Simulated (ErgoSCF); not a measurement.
# F2OS (thionyl fluoride): HF/aug-cc-pVDZ

Aim: the vertical singlet–triplet gap of F2OS (thionyl fluoride) at HF/aug-cc-pVDZ, from 2 runs. 

The results are computed with ErgoSCF 3.8.

**What is known from experiment.**

Rotational spectroscopy of the gas gives, in the A-reduction, $A = 8614.8$ MHz, $B = 8356.95$ MHz and $C = 4952.94$ MHz, as compiled in a reference work [4]. These constants include vibrational averaging, which usually leaves them a few tenths of a percent below those of the static equilibrium structure. That difference far exceeds the last digits quoted, so a calculation without vibrational corrections should not be judged by them.

The molecule is pyramidal, with sulfur at the apex. Compiled bond lengths are $141.2$ pm for S–O [1] and $1.585 \pm 0.005$ Å for S–F [2]. The F–S–O angle is $106.8^\circ$ [1] and the F–S–F angle $92.8 \pm 1^\circ$ [2]. A rigid molecule built from these four values, with the most abundant isotopes, reproduces the three rotational constants to roughly $0.1\,\%$. This shows that the figures are mutually consistent, but not that they are independent.

The total dipole moment is $1.63$ D, also a compiled value [3]. By symmetry it lies in the mirror plane that contains the S–O bond.

The F 1s binding energy depends most on an outside calibration. Gas-phase photoelectron spectroscopy with Mg K$\alpha$ radiation puts it at $693.6$ eV, on a scale where F 1s of CHF$_3$ lies at $694.4$ eV [5]. Any revision of that reference moves the value equally. A Hartree–Fock orbital energy omits the relaxation around the core hole and so overestimates the binding energy.

Sources

[1] a printed reference work, on bond angles and electron pair repulsion in molecules
[2] a printed reference work, on bond lengths and angles of inorganic molecules
[3] a printed reference work, on dielectric and dipole properties of inorganic substances
[4] a printed reference work, on rotational and centrifugal distortion constants of asymmetric rotors
[5] a printed reference work, on fluorine core-level binding energies from photoelectron spectroscopy

This is context; the session makes no direct comparison.

## 1. Starting point

F2OS: 4 atoms, total charge 0, spin state singlet. SMILES: `O=S(F)F`. The coordinates come from a PBE0-D4/def2-TZVP relaxation.

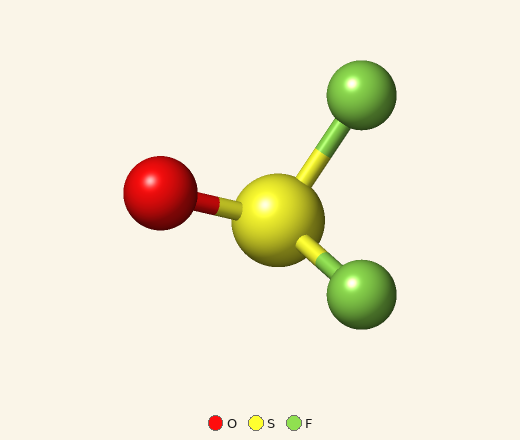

Viewed from a chosen angle; oxygen red, sulfur yellow, fluorine green.

## 2. The energy at HF/aug-cc-pVDZ

File run.inp:

```
set_nthreads(1)
molecule_inline
O      1.76198064     0.12585576    -1.92336325
S     -0.28591556    -0.80540127    -0.46430571
F     -2.12480805     1.51971775     0.00075589
F      0.64874298    -0.84017224     2.38691307
EOF
basis = "aug-cc-pVDZ"
tmpdir = "."
scf.use_diagonalization = 1
scf.output_mulliken_pop = 1
scf.max_number_of_iterations = 120
run "HF"
```

The basis set aug-cc-pVDZ is read from a file made from the Basis Set Exchange's data (not shown).

On the command line:

```
$ ergo run.inp
```

Log:

```text
INMA ERGO version 3.8
[... 31 lines left out ...]
INSC nuclearEnergy, energy_2el, energy = 193.929517, 390.417296, -617.086890
[... 23 lines left out ...]
INSC nuclearEnergy, energy_2el, energy = 193.929517, 461.320955, -670.035928
[... 22 lines left out ...]
INSC nuclearEnergy, energy_2el, energy = 193.929517, 449.615798, -671.236462
[... 20 lines left out ...]
INSC nuclearEnergy, energy_2el, energy = 193.929517, 449.834647, -671.238161
[... 20 lines left out ...]
INSC nuclearEnergy, energy_2el, energy = 193.929517, 449.846423, -671.238169
[... 20 lines left out ...]
INSC nuclearEnergy, energy_2el, energy = 193.929517, 449.846502, -671.238169
[... 10 lines left out ...]
RESC FINAL ENERGY:       -671.23816867502
[... 3 lines left out ...]
INSC SCF: dipole_moment_z [atomic units] =       0.01887259
[... 5 lines left out ...]
INSC Sum of Mulliken atomic charges:       0.0000000
```

It took 1.8 min on 1 thread of Arm Neoverse V2, shared host; peak memory 0.26 GiB.

## 3. The triplet at the same level

File run.inp:

```
set_nthreads("env")
scf.max_number_of_iterations = 120
basis = "aug-cc-pVDZ"
scf.use_diagonalization = 1
spin_polarization = 2
scf.output_mulliken_pop = 1
tmpdir = "."
molecule_inline
O      1.76198064     0.12585576    -1.92336325
S     -0.28591556    -0.80540127    -0.46430571
F     -2.12480805     1.51971775     0.00075589
F      0.64874298    -0.84017224     2.38691307
EOF
run "HF"
```

The basis set aug-cc-pVDZ is read from a file made from the Basis Set Exchange's data (not shown).

On the command line:

```
$ ergo < run.inp
```

Log:

```text
INMA ERGO version 3.8
[... 28 lines left out ...]
INSC nuclearEnergy, energy_2el, energy = 193.929517, 520.547999, -654.059430
[... 34 lines left out ...]
INSC nuclearEnergy, energy_2el, energy = 193.929517, 486.275676, -665.804729
[... 35 lines left out ...]
INSC nuclearEnergy, energy_2el, energy = 193.929517, 451.900909, -670.990428
[... 33 lines left out ...]
INSC nuclearEnergy, energy_2el, energy = 193.929517, 450.022738, -671.046984
[... 32 lines left out ...]
INSC nuclearEnergy, energy_2el, energy = 193.929517, 450.022723, -671.046985
[... 32 lines left out ...]
INSC nuclearEnergy, energy_2el, energy = 193.929517, 450.022679, -671.046985
[... 32 lines left out ...]
INSC nuclearEnergy, energy_2el, energy = 193.929517, 450.022671, -671.046985
[... 5 lines left out ...]
RESC FINAL <S2> =          2.05701348765
[... 3 lines left out ...]
INSC SCF: dipole_moment_z [atomic units] =      -0.13552009
[... 10 lines left out ...]
INSC Sum of Mulliken atomic spin densities:       2.0000000
```

It took 4.9 min on 1 thread of Arm Neoverse V2, shared host; peak memory 0.27 GiB.

## 4. Outcome

Level: HF/aug-cc-pVDZ.

```
                                        quantity          value
                           singlet: total energy  -671.23817 Eh
                          singlet: dipole moment         2.11 D
                           triplet: total energy  -671.04698 Eh
                          triplet: dipole moment         0.66 D
                                   triplet: ⟨S²⟩          2.057
vertical energy of the triplet above the singlet       5.202 eV
```

What this shows: At this shape the triplet lies 5.20 eV (120 kcal/mol) above the singlet.
